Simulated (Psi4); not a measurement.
**CAM-B3LYP/cc-pwCVTZ (density fitting, sweep point 5) run of BCl3 (boron trichloride)**

Aim: the vertical singlet–triplet gap of BCl3 (boron trichloride) at CAM-B3LYP/cc-pwCVTZ (density fitting, sweep point 5), from 2 runs. The job is set up through a Python script.

The results are computed with Psi4 1.11.

**What is known from experiment.**

Boron trichloride is a planar, trigonal molecule (D₃h) in which three equal B–Cl σ bonds are supplemented by π donation from chlorine into the otherwise empty boron p orbital.

The bond length from gas electron diffraction is 1.742 Å [6]. An older compiled value, 1.72 ± 0.01 Å [5], is short against the modern distance of about 1.74 Å, and the diffraction value is to be preferred. Being averaged over vibration, the latter exceeds the equilibrium distance by some thousandths of an ångström, which matters at the precision quoted.

The π system and the chlorine lone pairs appear in compiled ultraviolet photoelectron data for the gas. The first ionisation, from the in-plane lone-pair orbital 1a₂′, has an adiabatic energy of 11.64 ± 0.02 eV and a vertical energy of 11.73 ± 0.01 eV [4]. For the band assigned to 1e″, the out-of-plane lone pairs, the corresponding energies are 12.19 ± 0.04 and 12.39 ± 0.02 eV [4]; this assignment is disputed, and another study gives the band to the in-plane orbital 3e′. The π-bonding orbital 1a₂″ follows at 14.22 ± 0.02 eV adiabatic and 14.42 ± 0.01 eV vertical [4]. The vertical energies are the ones to set beside a calculation that keeps the cation at the neutral geometry; the adiabatic ones call for a relaxed cation.

The strength of the bonds is reflected in the enthalpy of formation of the gas from the elements, compiled as −96.5 kcal/mol at 298 K [1, 2]. The value of −403.76 kJ/mol in another reference work [3] is the same figure in other units, so the three entries are best counted as one.

Sources

[1] a printed reference work, on thermochemical data for barium, beryllium, bismuth, boron compounds
[2] a printed reference work, on standard thermodynamic properties of inorganic and organic compounds
[3] a printed reference work, on standard thermodynamic data of inorganic and organic substances
[4] a printed reference work, on ultraviolet photoelectron ionization energies of small molecules
[5] a printed reference work, on bond lengths and angles of inorganic molecules
[6] a printed reference work, on gas-phase structures of small inorganic molecules

This is context; the session makes no direct comparison.

### Step 1. The molecule

BCl3 has 4 atoms, charge 0, and is taken as a singlet. As SMILES, `ClB(Cl)Cl`. The shape is that of a GFN2-xTB optimisation.

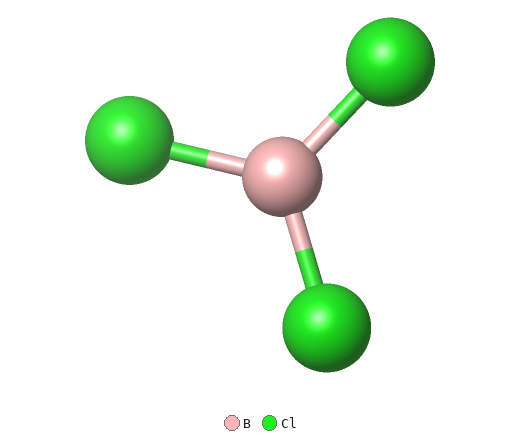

Viewed from a chosen angle; boron pink, chlorine green.

### Step 2. The energy at CAM-B3LYP/cc-pwCVTZ (density fitting, sweep point 5)

The input, job.py:

```python
import psi4

psi4.set_memory('1600 MB')
psi4.set_num_threads(1)
psi4.set_output_file('run.log', False)

geom = psi4.geometry("""
0 1
B      0.000530     0.000400     0.004030
Cl     1.722160    -0.027500     0.011870
Cl    -0.837250     1.505610    -0.018540
Cl    -0.885440    -1.478510     0.002640
symmetry c1
""")

options = {'puream': True, 'scf_type': 'df', 'dft_radial_points': 99, 'dft_spherical_points': 590}
psi4.set_options(options)

E, wfn = psi4.energy("cam-b3lyp/cc-pwCVTZ", molecule=geom, return_wfn=True)
print(f'cam-b3lyp/cc-pwCVTZ energy: {E:.10f} Eh')
```

Command:

```console
python job.py
```

run.log:

```text
[...]
  Running in c1 symmetry.
[...]
  Nuclear repulsion =  232.068676989029029
[...]
  Multiplicity = 1
[...]
  Nalpha       = 28
  Nbeta        = 28
[...]
    Number of basis functions: 220
[...]
   @DF-RKS iter   1: -1405.63162818251953   -1.89936e-02   2.25979e-03 ADIIS/DIIS
[...]
   @DF-RKS iter   7: -1405.67731456163165   -8.70459e-08   1.48419e-07 DIIS
[...]
    Orbital Energies [Eh]
    ---------------------
    Doubly Occupied:
       1A   -101.611934     2A   -101.611816     3A   -101.611664
       4A     -9.552137     5A     -9.552000     6A     -9.551825
       7A     -7.311704     8A     -7.311572     9A     -7.311402
      10A     -7.307537    11A     -7.307399    12A     -7.307222
      13A     -7.305667    14A     -7.305533    15A     -7.305359
      16A     -6.968598    17A     -0.985703    18A     -0.931921
      19A     -0.931611    20A     -0.603893    21A     -0.529409
      22A     -0.529295    23A     -0.485072    24A     -0.418882
      25A     -0.418859    26A     -0.412012    27A     -0.411823
      28A     -0.383068
[...]
  @DF-RKS Final Energy: -1405.67731456163165
   => Energetics <=
    Nuclear Repulsion Energy =            232.0686769890290293
    One-Electron Energy =               -2401.9250021778689188
    Two-Electron Energy =                 832.1410844353295033
    DFT Exchange-Correlation Energy =     -67.9620738081214455
    Empirical Dispersion Energy =           0.0000000000000000
    VV10 Nonlocal Energy =                  0.0000000000000000
    Total Energy =                      -1405.6773145616318743
[...]
 Multipole Moments:
 ------------------------------------------------------------------------------------
     Multipole            Electronic (a.u.)      Nuclear  (a.u.)        Total (a.u.)
 ------------------------------------------------------------------------------------
 L = 1.  Multiply by 2.5417464519 to convert [e a0] to [Debye]
 Dipole X            :          0.0037382           -0.0004256            0.0033126
 Dipole Y            :          0.0025182           -0.0003212            0.0021970
 Dipole Z            :          0.0056915           -0.0032361            0.0024554
 Magnitude           :                                                    0.0046722
[...]
```

Standard output:

```text
cam-b3lyp/cc-pwCVTZ energy: -1405.6773145616 Eh
```

It took 14 s on 1 thread of AMD EPYC 9R45 (Zen 5), shared host; peak memory 1.2 GiB.

### Step 3. The triplet, same level

The input, bcl3.py:

```python
import psi4

psi4.set_memory('1600 MB')
psi4.set_num_threads(1)
psi4.core.set_output_file('bcl3.out', False)

mol = psi4.geometry("""
0 3
B      0.000530     0.000400     0.004030
Cl     1.722160    -0.027500     0.011870
Cl    -0.837250     1.505610    -0.018540
Cl    -0.885440    -1.478510     0.002640
symmetry c1
""")

options = {'basis': 'cc-pwCVTZ', 'reference': 'uks', 'puream': True, 'scf_type': 'df', 'dft_radial_points': 99, 'dft_spherical_points': 590, 'maxiter': 150}
psi4.set_options(options)

e, wfn = psi4.energy("cam-b3lyp", molecule=mol, return_wfn=True)
print(f'total energy {e:.8f} hartree = {e * 27.211386:.5f} eV')
for k, v in sorted(psi4.core.scalar_variables().items()):
    print(f'{k:45s} {v:18.10f}')
```

Command:

```console
python bcl3.py
```

bcl3.out:

```text
[...]
  Running in c1 symmetry.
[...]
  Nuclear repulsion =  232.068676989029029
[...]
  Multiplicity = 3
[...]
  Nalpha       = 29
  Nbeta        = 27
[...]
    Number of basis functions: 220
[...]
   @DF-UKS iter   1: -1405.40283007549988    2.09804e-01   2.22760e-03 ADIIS/DIIS
[...]
   @DF-UKS iter   9: -1405.46428563283780   -2.89335e-08   1.43696e-07 DIIS
[...]
   @S^2 Observed:                2.010812496E+00
[...]
    Orbital Energies [Eh]
    ---------------------
    Alpha Occupied:
       1A   -101.635316     2A   -101.635177     3A   -101.635076
       4A     -9.572754     5A     -9.572636     6A     -9.572551
       7A     -7.334158     8A     -7.334019     9A     -7.333918
      10A     -7.329919    11A     -7.329805    12A     -7.329724
      13A     -7.325746    14A     -7.325635    15A     -7.325556
      16A     -6.875463    17A     -0.993572    18A     -0.946062
      19A     -0.946036    20A     -0.608949    21A     -0.532959
      22A     -0.532956    23A     -0.492891    24A     -0.443398
      25A     -0.443222    26A     -0.427524    27A     -0.427487
      28A     -0.418111    29A     -0.177506
    Alpha Virtual:
[...]
  @DF-UKS Final Energy: -1405.46428563283780
   => Energetics <=
    Nuclear Repulsion Energy =            232.0686769890290293
    One-Electron Energy =               -2401.3141849597286637
    Two-Electron Energy =                 831.7205297956023742
    DFT Exchange-Correlation Energy =     -67.9393074577404406
    Empirical Dispersion Energy =           0.0000000000000000
    VV10 Nonlocal Energy =                  0.0000000000000000
    Total Energy =                      -1405.4642856328375728
[...]
 Multipole Moments:
 ------------------------------------------------------------------------------------
     Multipole            Electronic (a.u.)      Nuclear  (a.u.)        Total (a.u.)
 ------------------------------------------------------------------------------------
 L = 1.  Multiply by 2.5417464519 to convert [e a0] to [Debye]
 Dipole X            :         -0.0004067           -0.0004256           -0.0008322
 Dipole Y            :         -0.0003332           -0.0003212           -0.0006544
 Dipole Z            :         -0.0025596           -0.0032361           -0.0057956
 Magnitude           :                                                    0.0058915
[...]
```

On the terminal:

```text
total energy -1405.46428563 hartree = -38244.63119 eV
CURRENT ENERGY                                  -1405.4642856328
CURRENT REFERENCE ENERGY                        -1405.4642856328
DD SOLVATION ENERGY                                 0.0000000000
DFT FUNCTIONAL TOTAL ENERGY                     -1405.4642856328
DFT TOTAL ENERGY                                -1405.4642856328
DFT VV10 ENERGY                                     0.0000000000
DFT XC ENERGY                                     -67.9393074577
GRID ELECTRONS ALPHA                               28.9999998640
GRID ELECTRONS BETA                                26.9999998612
GRID ELECTRONS TOTAL                               55.9999997251
NUCLEAR REPULSION ENERGY                          232.0686769890
ONE-ELECTRON ENERGY                             -2401.3141849597
PCM POLARIZATION ENERGY                             0.0000000000
PE ENERGY                                           0.0000000000
SCF ITERATION ENERGY                            -1405.4642856328
SCF ITERATIONS                                      9.0000000000
SCF TOTAL ENERGY                                -1405.4642856328
TWO-ELECTRON ENERGY                               831.7205297956
XC GRID RADIAL POINTS                              99.0000000000
XC GRID SPHERICAL POINTS                          590.0000000000
XC GRID TOTAL POINTS                           218469.0000000000
```

It took 25 s on 1 thread of AMD EPYC 9R45 (Zen 5), shared host; peak memory 1.2 GiB.

### Step 4. What came out

At CAM-B3LYP/cc-pwCVTZ (density fitting, sweep point 5):

| quantity | value |
| --- | --- |
| singlet: total energy | -1405.67731 Eh |
| singlet: dipole moment | 0.01 D |
| singlet: HOMO energy | -10.42 eV |
| singlet: LUMO energy | -0.45 eV |
| singlet: HOMO–LUMO gap | 9.98 eV |
| triplet: total energy | -1405.46429 Eh |
| triplet: dipole moment | 0.01 D |
| triplet: HOMO energy (highest over α and β) | -4.83 eV |
| triplet: ⟨S²⟩ | 2.011 |
| vertical energy of the triplet above the singlet | 5.797 eV |

What this shows: At this shape the triplet lies 5.80 eV (559 kJ/mol) above the singlet.
